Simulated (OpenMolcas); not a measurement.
**SiH (SMILES [SiH]): levels of theory compared**

We compute a comparison of 3 runs (U-r2SCAN/cc-pVDZ, UB3LYP/cc-pVDZ, ROCCSD(T)/cc-pVDZ) of SiH. 

Program for the calculation: OpenMolcas 26.06.

**Experimental background.**

Silylidyne, SiH: measured properties of the free radical

All values refer to the gas-phase diatomic molecule and, apart from the plasma measurement, describe its ground state. All are taken from reference works.

Electronic spectroscopy gives the rotational constant of the X ²Π state, B_e = 7.500 cm⁻¹ [5]. For ²⁸SiH this constant corresponds to the compiled bond lengths, which are 1.520 Å [2] and 1.521 Å [3].

For the vibration, molecular spectroscopy gives a harmonic wavenumber ω_e of 2045 cm⁻¹ for ²⁸SiH [4], while another compilation has 2041.8 cm⁻¹ [2]. Both are harmonic constants, so they compare directly with a calculated harmonic frequency and not with an anharmonic fundamental.

Laser-induced fluorescence detects the radical in silane or disilane plasmas, where it is excited from X ²Π to A ²Δ at 413 nm [6]. This corresponds to a photon energy of about 3.0 eV.

The compiled dissociation energy D₀ is 3.06 eV [4]. It is counted from the lowest vibrational level, so a well depth calculated without zero-point energy should be larger by roughly 0.13 eV, which far exceeds the last digit quoted.

Compiled thermochemical data give an enthalpy of formation from the elements of 376.6 ± 8.4 kJ/mol at 298 K [1]. That uncertainty, nearly 0.1 eV, limits how closely the value can test a calculated energy.

Sources

[1] a printed reference work, on enthalpies of formation of free radicals
[2] a printed reference work, on ab initio calculations of small molecule properties
[3] a printed reference work, on bond force constants and lengths of diatomic molecules
[4] a printed reference work, on spectroscopic constants of diatomic molecules
[5] a printed reference work, on spectroscopic constants of diatomic molecules
[6] a printed reference work, on laser-induced fluorescence detection of plasma species

The runs below aren't set against these values.

**1. The structure to begin with**

The species is SiH (2 atoms), meant as a doublet with charge 0. SMILES: `[SiH]`. The Si1–H2 distance was set to 2.681 Å, away from the relaxed value.

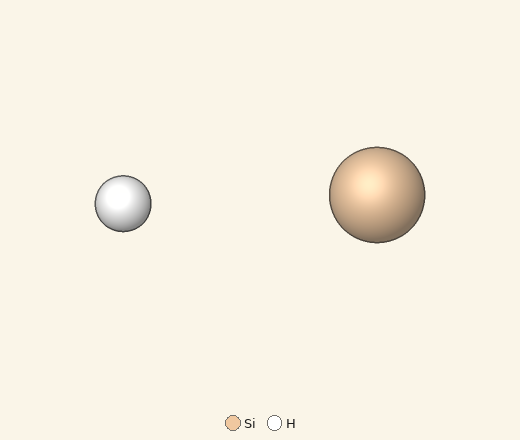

Viewed from a chosen angle; silicon light orange, hydrogen white.

**2. A single-point energy at U-r2SCAN/cc-pVDZ (run 1)**

mol.xyz reads:

```xyz
2

Si     0.000000     0.000000    -1.156360
H      0.000000     0.000000     1.524140
```

calc.input reads:

```
* HSi Kohn-Sham DFT
>>> EXPORT MOLCAS_PRINT=2

&GATEWAY
 BasLib = $CurrDir
 Coord = mol.xyz
 Basis = cc-pVDZ
 Group = NoSym

&SEWARD
 GridInput
 Grid=UltraFine
 End of Grid

&SCF
 UHF
 Spin = 2
 KSDFT = 2
 1.0 MGGA_X_R2SCAN
 1.0 MGGA_C_R2SCAN
 Thresholds = 1e-10 1e-07 1e-07 1e-05
 PrOrbitals = 1 1
```

The basis set cc-pVDZ is read from a file made from the Basis Set Exchange's data (not shown).

On the command line:

```sh
$ export MOLCAS_MEM=1860
$ pymolcas calc.input > calc.log
```

Standard output:

```text
--- Start Module: gateway ---
[...]
--- Stop Module: gateway /rc=_RC_ALL_IS_WELL_ ---
--- Start Module: seward ---
[...]
      Basis functions           23
--- Stop Module: seward /rc=_RC_ALL_IS_WELL_ ---
--- Start Module: scf ---
[...]
       Convergence after 137 Iterations
[...]
::    Total KS-DFT energy                            -289.8647853292
[...]
      Total spin, S                                     0.7189551970
[...]
      Total electronic charge=   15.000000
      Total            charge=   -0.000000
[...]
      Dipole Moment (debye):
      Origin of the operator (angstrom)=    0.0000    0.0000   -1.0632
                   X=  5.5094E-09               Y=  2.5214E-09               Z= -1.5521E+00           Total=  1.5521E+00
      Quadrupole Moment (debye*angstrom):
[...]
--- Stop Module: scf /rc=_RC_ALL_IS_WELL_ ---
[...]
```

Wall time 45 s (1 thread of Arm Neoverse V1, shared host); peak memory 0.37 GiB.

**3. A single-point energy at UB3LYP/cc-pVDZ (run 2)**

mol.xyz is that of step 2.

calc.inp reads:

```
&GATEWAY
 BasLib = $CurrDir
 Coord = mol.xyz
 Basis = cc-pVDZ
 Group = NoSym

&SEWARD
 GridInput
 Grid=UltraFine
 End of Grid

&SCF
 UHF
 Spin = 2
 KSDFT = B3LYP
 Thresholds = 1e-10 1e-07 1e-07 1e-05
 PrOrbitals = 1 1
```

The basis set cc-pVDZ is read from a file made from the Basis Set Exchange's data (not shown).

On the command line:

```sh
$ export MOLCAS_MEM=1860
$ pymolcas calc.inp > calc.log
```

Standard output:

```text
--- Start Module: gateway ---
[...]
--- Stop Module: gateway /rc=_RC_ALL_IS_WELL_ ---
--- Start Module: seward ---
[...]
      Basis functions           23
--- Stop Module: seward /rc=_RC_ALL_IS_WELL_ ---
--- Start Module: scf ---
[...]
       Convergence after  19 Iterations
[...]
::    Total KS-DFT energy                            -289.9186219199
[...]
      Total spin, S                                     0.6535053294
[...]
      Total electronic charge=   15.000000
      Total            charge=   -0.000000
[...]
      Dipole Moment (debye):
      Origin of the operator (angstrom)=    0.0000    0.0000   -1.0632
                   X= -2.1443E-16               Y= -1.2914E-15               Z= -2.0573E+00           Total=  2.0573E+00
      Quadrupole Moment (debye*angstrom):
[...]
--- Stop Module: scf /rc=_RC_ALL_IS_WELL_ ---
[...]
```

Run time: 6.3 s. Hardware: 1 thread of Arm Neoverse V1, shared host; peak memory 0.37 GiB.

**4. A single-point energy at ROCCSD(T)/cc-pVDZ (run 3)**

mol.xyz is that of step 3.

calc.inp reads:

```
&GATEWAY
 BasLib = $CurrDir
 Coord = mol.xyz
 Basis = cc-pVDZ
 Group = NoSym

&SEWARD

&SCF
 UHF
 Spin = 2
 Thresholds = 1e-10 1e-07 1e-07 1e-05
 PrOrbitals = 1 1

&RASSCF
 FileOrb = $Project.UnaOrb
 Spin = 2
 Nactel = 1 0 0
 Inactive = 7
 Ras2 = 1
 OutOrbitals = Canonical
 OrbListing = Nothing

&MOTRA
 JobIph
 Frozen = 5

&CCSDT
 CCT
 Triples = 3
 Iterations = 80
 Accuracy = 1e-08
 Extrapolation = 5 4
```

The basis set cc-pVDZ is read from a file made from the Basis Set Exchange's data (not shown).

On the command line:

```sh
$ export MOLCAS_MEM=1860
$ pymolcas calc.inp > calc.log
```

Standard output:

```text
--- Start Module: gateway ---
[...]
--- Stop Module: gateway /rc=_RC_ALL_IS_WELL_ ---
[...]
      Basis functions           23
[...]
       Convergence after  22 Iterations
[...]
::    Total SCF energy                               -289.3558790991
[...]
      Total spin, S                                     0.8448646753
[...]
      Number of active orbitals                  1
[...]
      Spin quantum number                      0.5
[...]
      Active orbitals                            1
[...]
      Number of CSFs                             1
[...]
      Number of root(s) required                 1
[...]
      Convergence after 11 iterations
[...]
      printout of CI-coefficients larger than  0.05 for root  1
      energy=    -289.315334
      conf/sym  1     Coeff  Weight
             1  u   1.00000 1.00000
      Natural orbitals and occupation numbers for root  1
      sym 1:   1.000000
      ************************************************************************************************************************
      *                                                    Final results                                                     *
[...]
::    RASSCF root number  1 Total energy:   -289.31533397
[...]
      Total electronic charge=   15.000000
      Total            charge=   -0.000000
[...]
      Dipole Moment (debye):
      Origin of the operator (angstrom)=    0.0000    0.0000   -1.0632
                   X=  6.4801E-13               Y= -5.4961E-13               Z= -3.5037E+00           Total=  3.5037E+00
      Quadrupole Moment (debye*angstrom):
[...]
--- Start Module: motra ---
[...]
      *** WARNING: Default frozen orbitals is overwritten by user input.
      *** Default values:   2
[...]
--- Stop Module: motra /rc=_RC_ALL_IS_WELL_ ---
--- Start Module: ccsdt ---
[...]
      Convergence after                    23  Iterations
      Total energy (diff) :    -289.43199088       0.00000000
[...]
 METHOD                       : CCSD+T(CCSD)+<T3(1)WT1>+<T3(1)UT2> = CCSD(T)
[...]
       CCSD     =      -289.4319908751571
[...]
--- Stop Module: ccsdt /rc=_RC_ALL_IS_WELL_ ---
[...]
```

It took 2.9 s on 1 thread of Arm Neoverse V1, shared host; peak memory 0.37 GiB.

**5. All runs side by side**

| run | level | integration grid | frozen core orbitals | energy (Eh) | dipole moment (D) | HOMO energy (eV) | LUMO energy (eV) | wall time |
| --- | --- | --- | --- | --- | --- | --- | --- | --- |
| 1 | U-r2SCAN/cc-pVDZ | UltraFine | – | -289.864785 | 1.55 | -5.22 | -4.39 | 45 s |
| 2 | UB3LYP/cc-pVDZ | UltraFine | – | -289.918622 | 2.06 | -5.67 | -3.84 | 6.3 s |
| 3 | ROCCSD(T)/cc-pVDZ | – | 5 | -289.437399 | – | – | – | 2.9 s |

**6. Summary of results**

```
             quantity          value
  run 3: total energy  -289.43740 Eh
run 3: (T) correction      -5.41 mEh
```

**Reading.** Totals of different functionals can't be ranked against each other. Spin contamination of the reference: run 1 ⟨S²⟩ = 1.24, run 2 ⟨S²⟩ = 1.08. All runs together took 54 s, the longest 45 s.
